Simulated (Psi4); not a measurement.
# KF (SMILES [F][K]): wB97X/def2-TZVPP

Aim: the vertical ionisation energy of KF at wB97X/def2-TZVPP, from 2 runs. 

The calculation is run with Psi4 1.11.

**What is known from experiment.**

Gaseous potassium fluoride: measured values for comparison with calculation

These values describe the free diatomic molecule KF, not the rock-salt solid, and all come from reference works.

The equilibrium bond length is 217.2 pm [3]. As an Re value, it can be set directly against the minimum of a computed potential curve.

The electric dipole moment is given as 28.68 × 10⁻³⁰ C m [3] and as 8.60 D [4]. The two are the same to the precision quoted, and they test how well a calculation describes charge transfer and polarisation of the ions.

The stretching frequency is 426.0 cm⁻¹ [3]. The source calls it a fundamental, but it is probably the harmonic constant ωe, which is the value to set against a harmonic calculation. The fundamental of this molecule lies lower than ωe by roughly 5 cm⁻¹.

For dissociation into neutral gaseous atoms, the bond energy at 298 K is 118.1 kcal/mol [1], a figure also given simply as the K–F bond energy [2]. A De of 490 kJ/mol, again to neutral atoms, lies about 4 kJ/mol lower after conversion [3]. A computed energy for separation into K⁺ and F⁻ is a different quantity.

The enthalpy of formation of the gas from the elements at 298.15 K is −77.2 kcal/mol [5]. This is an old compiled value, better suited to a consistency check than to a fine test of a thermochemical method.

Sources

[1] a printed reference work, on bond dissociation energies of gaseous molecules
[2] a printed reference work, on lone pairs, electronegativity and diatomic bond energies
[3] a printed reference work, on ionic bonding in gas-phase alkali halide molecules
[4] a printed reference work, on bond lengths and dipole moments of small molecules
[5] a printed reference work, on thermodynamic tables of gaseous halides and elements

This is context; the session makes no direct comparison.

**1. The molecule**

The species is KF (2 atoms), meant as a singlet with charge 0. SMILES: `[F][K]`. The shape is that of a PBE0-D4/def2-TZVP optimisation.

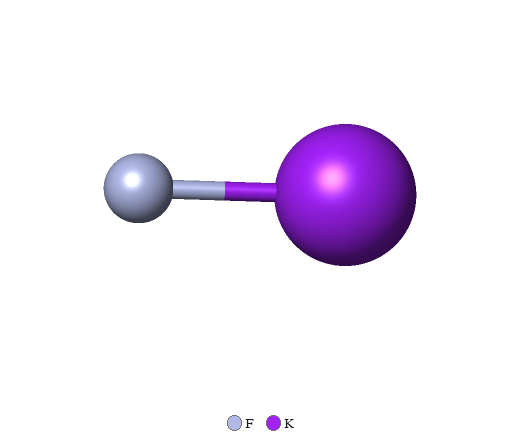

The structure, seen from a chosen angle (fluorine light blue, potassium purple).

**2. Energy and forces at wB97X/def2-TZVPP**

File job.dat:

```
memory 1600 mb

molecule geom {
  0 1
  F
  K 1 2.188322
  symmetry c1
  no_reorient
  no_com
}

set globals {
  basis def2-TZVPP
  puream true
  e_convergence 1e-09
  d_convergence 1e-08
  scf_type pk
  dft_radial_points 99
  dft_spherical_points 590
}

E, wfn = gradient('wb97x', return_wfn=True)
```

Launch:

```bash
$ psi4 -i job.dat -o job.out -n 1
```

job.out:

```text
Psi4 1.11 release

gradient() will perform analytic gradient computation.

   => Loading Basis Set <=

    Name: DEF2-TZVPP
    Role: ORBITAL
    Keyword: BASIS

         ---------------------------------------------------------
                                   SCF
                              RKS Reference
                        1 Threads,   1525 MiB Core
         ---------------------------------------------------------

  ==> Geometry <==

    Molecular point group: c1
    Full point group: C_inf_v

    Geometry (in Angstrom), charge = 0, multiplicity = 1:

       Center              X                  Y                   Z               Mass
    ------------   -----------------  -----------------  -----------------  -----------------
         F            0.000000000000     0.000000000000    -1.471049563618    18.998403162730
         K            0.000000000000     0.000000000000     0.717272436382    38.963706486400

  Running in c1 symmetry.

  Rotational constants: A = ************  B =      0.27564  C =      0.27564 [cm^-1]
  Rotational constants: A = ************  B =   8263.45312  C =   8263.45312 [MHz]
  Nuclear repulsion =   41.351000001174420

  Charge       = 0
  Multiplicity = 1
  Electrons    = 28
  Nalpha       = 14
  Nbeta        = 14

  ==> Algorithm <==

  SCF Algorithm Type is PK.
  DIIS enabled.
  MOM disabled.
  Fractional occupation disabled.
  Guess Type is SAD.
  Energy threshold   = 1.00e-09
  Density threshold  = 1.00e-08
  Integral threshold = 1.00e-12

  ==> Primary Basis <==

  Basis Set: DEF2-TZVPP
    Blend: DEF2-TZVPP
    Number of shells: 24
    Number of basis functions: 64
    Number of Cartesian functions: 72
    Spherical Harmonics?: true
    Max angular momentum: 3

  ==> DFT Potential <==

   => LibXC <=

    Version 7.1.2

   => Composite Functional: WB97X <=

    wB97X Hyb-GGA Exchange-Correlation Functional

    Deriv               =              1
    GGA                 =           TRUE
    Meta                =          FALSE

    Exchange Hybrid     =           TRUE
    MP2 Hybrid          =          FALSE

   => Exchange-Correlation Functionals <=

    1.0000   wB97X range-separated functional

   => Exact (HF) Exchange <=

    0.8423            HF,LR [omega = 0.3000]
    0.1577               HF

   => LibXC Density Thresholds  <==

    XC_HYB_GGA_XC_WB97X:  1.00E-14

   => Molecular Quadrature <=

    Radial Scheme          =       TREUTLER
    Pruning Scheme         =           NONE
    Nuclear Scheme         =       TREUTLER

    Blocking Scheme        =         OCTREE
    BS radius alpha        =              1
    Pruning alpha          =              1
    Radial Points          =             99
    Spherical Points       =            590
    Total Points           =         111379
    Total Blocks           =            944
    Max Points             =            256
    Max Functions          =             63
    Weights Tolerance      =       1.00E-15

  ==> Integral Setup <==

  Using in-core PK algorithm.
   Calculation information:
      Number of atoms:                   2
      Number of AO shells:              24
      Number of primitives:             51
      Number of atomic orbitals:        72
      Number of basis functions:        64

      Integral cutoff                 1.00e-12
      Number of threads:                 1

  Performing in-core PK
  Using 6492720 doubles for integral storage.
  We computed 41990 shell quartets total.
  Whereas there are 45150 unique shell quartets.

  Computing range-separated integrals for PK
  We computed 41990 wK shell quartets total.
  Whereas there are 45150 wK unique shell quartets.

  ==> DiskJK: Disk-Based J/K Matrices <==

    J tasked:                  Yes
    K tasked:                  Yes
    wK tasked:                 Yes
    Omega:               3.000E-01
    Memory [MiB]:              982
    Schwarz Cutoff:          1E-12

  Cached 100.0% of DFT collocation blocks in 0.159 [GiB].

  Minimum eigenvalue in the overlap matrix is 1.7308986773E-02.
  Reciprocal condition number of the overlap matrix is 4.9546338234E-03.
    Using symmetric orthogonalization.

  ==> Pre-Iterations <==

  SCF Guess: Superposition of Atomic Densities via on-the-fly atomic UHF (no occupation information).

   -------------------------
    Irrep   Nso     Nmo
   -------------------------
     A         64      64
   -------------------------
    Total      64      64
   -------------------------

  ==> Iterations <==

                        Total Energy        Delta E     RMS |[F,P]|

   @RKS iter SAD:  -699.19835904524905   -6.99198e+02   0.00000e+00
   @RKS iter   1:  -699.68431108774416   -4.85952e-01   1.03866e-02 DIIS/ADIIS
   @RKS iter   2:  -699.51174352373607    1.72568e-01   1.64676e-02 DIIS/ADIIS
   @RKS iter   3:  -699.83990467574085   -3.28161e-01   5.68252e-04 DIIS/ADIIS
   @RKS iter   4:  -699.84030151523427   -3.96839e-04   2.54553e-04 DIIS/ADIIS
   @RKS iter   5:  -699.84037849100969   -7.69758e-05   4.66056e-05 DIIS
   @RKS iter   6:  -699.84038286576879   -4.37476e-06   5.48368e-06 DIIS
   @RKS iter   7:  -699.84038313519773   -2.69429e-07   2.01784e-06 DIIS
   @RKS iter   8:  -699.84038318089642   -4.56987e-08   4.27335e-07 DIIS
   @RKS iter   9:  -699.84038318305136   -2.15493e-09   1.00122e-07 DIIS
   @RKS iter  10:  -699.84038318317687   -1.25510e-10   1.92158e-08 DIIS
   @RKS iter  11:  -699.84038318318142   -4.54747e-12   2.96370e-09 DIIS
  Energy and wave function converged.

  ==> Post-Iterations <==

   Electrons on quadrature grid:
      Ntotal   =   28.0000003514 ; deviation = 3.514e-07

    Orbital Energies [Eh]
    ---------------------

    Doubly Occupied:

       1A   -129.718137     2A    -24.504889     3A    -13.264752
       4A    -10.606623     5A    -10.606623     6A    -10.605572
       7A     -1.482261     8A     -1.056074     9A     -0.839998
      10A     -0.839998    11A     -0.825465    12A     -0.324576
      13A     -0.324576    14A     -0.324410

    Virtual:

      15A      0.012044    16A      0.084468    17A      0.084468
      18A      0.089224    19A      0.113156    20A      0.151322
      21A      0.151322    22A      0.186743    23A      0.186743
      24A      0.226015    25A      0.359194    26A      0.359194
      27A      0.367232    28A      0.367232    29A      0.388748
      30A      0.724155    31A      0.724155    32A      0.773687
      33A      0.825705    34A      0.862772    35A      0.862772
      36A      0.965492    37A      1.251629    38A      1.251629
      39A      1.258985    40A      1.258985    41A      1.261588
      42A      1.331411    43A      2.260277    44A      2.260278
      45A      2.307379    46A      2.307379    47A      2.491155
      48A      3.520626    49A      3.522764    50A      3.522764
      51A      4.049592    52A      7.177146    53A      7.177164
      54A      7.177434    55A      7.177434    56A      7.180954
      57A      7.181385    58A      7.181385    59A      8.553910
      60A      8.553953    61A      8.583354    62A      8.583354
      63A      8.686258    64A     56.761226

    Final Occupation by Irrep:
              A
    DOCC [    14 ]
    NA   [    14 ]
    NB   [    14 ]

  @RKS Final Energy:  -699.84038318318142

   => Energetics <=

    Nuclear Repulsion Energy =             41.3510000011744197
    One-Electron Energy =               -1048.9729677652462669
    Two-Electron Energy =                 341.2346339675718809
    DFT Exchange-Correlation Energy =     -33.4530493866814638
    Empirical Dispersion Energy =           0.0000000000000000
    VV10 Nonlocal Energy =                  0.0000000000000000
    Total Energy =                       -699.8403831831814159

Computation Completed

Properties will be evaluated at   0.000000,   0.000000,   0.000000 [a0]

Properties computed using the SCF density matrix

 Multipole Moments:

 ------------------------------------------------------------------------------------
     Multipole            Electronic (a.u.)      Nuclear  (a.u.)        Total (a.u.)
 ------------------------------------------------------------------------------------

 L = 1.  Multiply by 2.5417464519 to convert [e a0] to [Debye]
 Dipole X            :         -0.0000000            0.0000000           -0.0000000
 Dipole Y            :          0.0000000            0.0000000            0.0000000
 Dipole Z            :          2.6916966            0.7345937            3.4262902
 Magnitude           :                                                    3.4262902

 ------------------------------------------------------------------------------------

	total time  =          3 seconds =       0.05 minutes

         ------------------------------------------------------------
                                   SCF GRAD
         ------------------------------------------------------------

  ==> Geometry <==

    Molecular point group: c1
    Full point group: C_inf_v

    Geometry (in Angstrom), charge = 0, multiplicity = 1:

       Center              X                  Y                   Z               Mass
    ------------   -----------------  -----------------  -----------------  -----------------
         F            0.000000000000     0.000000000000    -1.471049563618    18.998403162730
         K            0.000000000000     0.000000000000     0.717272436382    38.963706486400

  Nuclear repulsion =   41.351000001174420

  ==> Basis Set <==

  Basis Set: DEF2-TZVPP
    Blend: DEF2-TZVPP
    Number of shells: 24
    Number of basis functions: 64
    Number of Cartesian functions: 72
    Spherical Harmonics?: true
    Max angular momentum: 3

  ==> DirectJKGrad: Integral-Direct SCF Gradients <==

    Gradient:                    1
    J tasked:                  Yes
    K tasked:                  Yes
    wK tasked:                 Yes
    Omega:               3.000E-01
    Integrals threads:           1
    Schwarz Cutoff:          1E-12

  ==> DFT Potential <==

   => LibXC <=

    Version 7.1.2

   => Composite Functional: WB97X <=

    wB97X Hyb-GGA Exchange-Correlation Functional

    Deriv               =              1
    GGA                 =           TRUE
    Meta                =          FALSE

    Exchange Hybrid     =           TRUE
    MP2 Hybrid          =          FALSE

   => Exchange-Correlation Functionals <=

    1.0000   wB97X range-separated functional

   => Exact (HF) Exchange <=

    0.8423            HF,LR [omega = 0.3000]
    0.1577               HF

   => LibXC Density Thresholds  <==

    XC_HYB_GGA_XC_WB97X:  1.00E-14

   => Molecular Quadrature <=

    Radial Scheme          =       TREUTLER
    Pruning Scheme         =           NONE
    Nuclear Scheme         =       TREUTLER

    Blocking Scheme        =         OCTREE
    BS radius alpha        =              1
    Pruning alpha          =              1
    Radial Points          =             99
    Spherical Points       =            590
    Total Points           =         111379
    Total Blocks           =            944
    Max Points             =            256
    Max Functions          =             63
    Weights Tolerance      =       1.00E-15

  -Total Gradient:
     Atom            X                  Y                   Z
    ------   -----------------  -----------------  -----------------
       1       -0.000000000013     0.000000000003     0.002493198565
       2        0.000000000014    -0.000000000004    -0.003026923545

	total time  =          1 seconds =       0.02 minutes

    Psi4 run time: 0:00:03.84
```

It took 4.8 s on 1 thread of Intel Xeon 6975P-C (Granite Rapids), shared host; peak memory 0.46 GiB.

[end of part 1 of 2]
